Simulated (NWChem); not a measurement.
# BrF (bromine fluoride): PBE0/SBKJC-VDZ (core potential)

Aim: the vertical ionisation energy of BrF (bromine fluoride) at PBE0/SBKJC-VDZ (core potential), from 2 runs. 

The results are computed with NWChem 7.3.0.

**Experimental background.**

All values here are compiled ones for gaseous BrF, better suited to checking a calculation broadly than to fine tests.

The bond length is given as 1.76 Å, mainly from molecular spectroscopy [4], and as 1.7556 Å [5]. The second is an older value, slightly below the usual equilibrium length of 1.76 Å, so its last two digits should carry little weight.

The bond dissociation energy is 59.4 kcal/mol at 298 K [9]. The same figure recurs elsewhere [10][11] and counts once; it is old, and some later compilations give more. A static calculation without spin-orbit coupling should come out roughly 4 kcal/mol higher, mostly because of the splitting in atomic bromine. Zero-point energy, about 1 kcal/mol, is nearly cancelled by the thermal correction to 298 K.

The formation enthalpy is −58.6 kJ/mol at 298.15 K [1], −12.1 ± 0.4 kcal/mol (about −51 kJ/mol) at 0 K [3], and −93.8 kJ/mol in another compilation [2]. The first two agree once the heat content of the elements, chiefly condensed bromine, is allowed for. Combined with the enthalpies of the gaseous atoms, −58.6 kJ/mol also reproduces the dissociation energy above, whereas −93.8 kJ/mol would require a bond stronger by some 35 kJ/mol and is doubtful.

The dipole moment is listed as 1.42 D [6] and 1.29 D [7]. The lower figure is an old microwave value, and later measurements support the higher.

The ⁷⁹Br quadrupole coupling is 1089.0 MHz in magnitude [8], an old value that tests the size of the computed field gradient but not its sign.

Sources

[1] a printed reference work, on standard electrode potentials and thermochemical data tables
[2] a printed reference work, on standard thermodynamic properties of inorganic substances
[3] a printed reference work, on enthalpies of formation of small gas molecules
[4] a printed reference work, on bond energies and bond lengths of simple molecules
[5] a printed reference work, on bond force constants and lengths of diatomic molecules
[6] a printed reference work, on molecular shape, bond polarity and dipole moments
[7] a printed reference work, on preparation and properties of halogen fluorides
[8] a printed reference work, on nuclear quadrupole coupling in diatomic halides
[9] a printed reference work, on bond dissociation energies of gaseous molecules
[10] a printed reference work, on lone pairs, electronegativity and diatomic bond energies
[11] a printed reference work, on thermodynamic properties of gaseous interhalogen compounds

This is context; the session makes no direct comparison.

### 1 Starting point

BrF: 2 atoms, total charge 0, spin state singlet. SMILES: `FBr`. The coordinates come from a PBE0-D4/def2-TZVP relaxation.

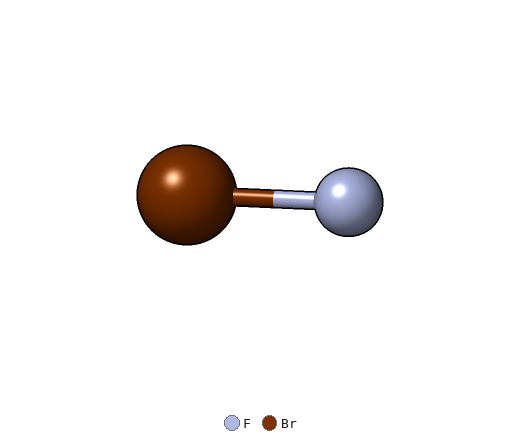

Viewed from a chosen angle; fluorine light blue, bromine brown.

### 2 A single-point energy at PBE0/SBKJC-VDZ (core potential)

brf.xyz

```xyz
2
BrF energy
F      0.000000     0.000000     0.023210
Br     0.000000     0.000000     1.776730
```

brf.nw

```
start brf
title "BrF energy"
memory 2200 mb

geometry units angstroms noautosym nocenter noautoz
  load brf.xyz
end

basis "ao basis" spherical bse
  * library SBKJC-VDZ
end

ecp bse
  F library SBKJC-VDZ
  Br library SBKJC-VDZ
end

dft
  xc pbe0
  grid fine
  convergence energy 1e-08
  maxiter 100
  mulliken
  print low
end

task dft energy
```

The run is started by

```console
nwchem brf.nw > brf.out
```

What it wrote, shortened:

```text
[...]
 d= 0,ls=0.0,diis     1    -37.4097722293 -5.22D+01  4.36D-02  1.24D-01     0.1
[...]
 d= 0,ls=0.0,diis     7    -37.4350317607 -4.86D-10  2.56D-07  1.55D-11     0.4
         Total DFT energy =      -37.435031760659
      One electron energy =      -92.064704911186
           Coulomb energy =       47.048095056026
    Exchange-Corr. energy =       -7.205641441624
 Nuclear repulsion energy =       14.787219536125
[...]
      Total Density - Mulliken Population Analysis
     ---------------------------------------------
    Atom       Charge   Shell Charges
 -----------   ------   -------------------------------------------------------
    1 F    7     7.36   1.50  4.08  0.50  1.27
    2 Br   7     6.64   1.78  3.90  0.20  0.75
[...]
```

It took 1 s on 1 thread of Intel Xeon 6975P-C (Granite Rapids), shared host; peak memory 0.11 GiB.

### 3 The doublet cation at the same level

brf.nw

```
START brf
memory 2200 mb
charge 1

GEOMETRY noautosym nocenter noautoz
F      0.000000     0.000000     0.023210
Br     0.000000     0.000000     1.776730
END

BASIS "ao basis" spherical bse
* library SBKJC-VDZ
END

ECP bse
F library SBKJC-VDZ
Br library SBKJC-VDZ
END

DFT
xc pbe0
mult 2
grid fine
convergence energy 1e-08
iterations 100
mulliken
print low
END

TASK dft
```

The run is started by

```console
nwchem brf.nw > brf.out
```

What it wrote, shortened:

```text
[...]
 d= 0,ls=0.0,diis     1    -36.7821344554 -5.16D+01  6.96D-02  3.52D-01     0.1
[...]
 d= 0,ls=0.0,diis    12    -36.9900740338 -2.87D-10  1.87D-07  4.61D-12     1.1
[...]
         Total DFT energy =      -36.990074033817
      One electron energy =      -87.327297276566
           Coulomb energy =       42.369992412886
    Exchange-Corr. energy =       -6.819988706262
 Nuclear repulsion energy =       14.787219536125
[...]
      Total Density - Mulliken Population Analysis
     ---------------------------------------------
    Atom       Charge   Shell Charges
 -----------   ------   -------------------------------------------------------
    1 F    7     7.13   1.53  4.01  0.48  1.11
    2 Br   7     5.87   1.84  3.59  0.15  0.29
[...]
      <S2> =      0.7516 (Exact =     0.7500)
[...]
```

It took 1.6 s on 1 thread of Intel Xeon 6975P-C (Granite Rapids), shared host; peak memory 0.11 GiB.

### 4 Outcome

At PBE0/SBKJC-VDZ (core potential):

```
                                          quantity         value
                         singlet BrF: total energy  -37.43503 Eh
                      doublet cation: total energy  -36.99007 Eh
                              doublet cation: ⟨S²⟩         0.752
vertical ionisation energy (to the doublet cation)     12.108 eV
```

In words: The vertical ionisation energy comes to 12.11 eV (279 kcal/mol).
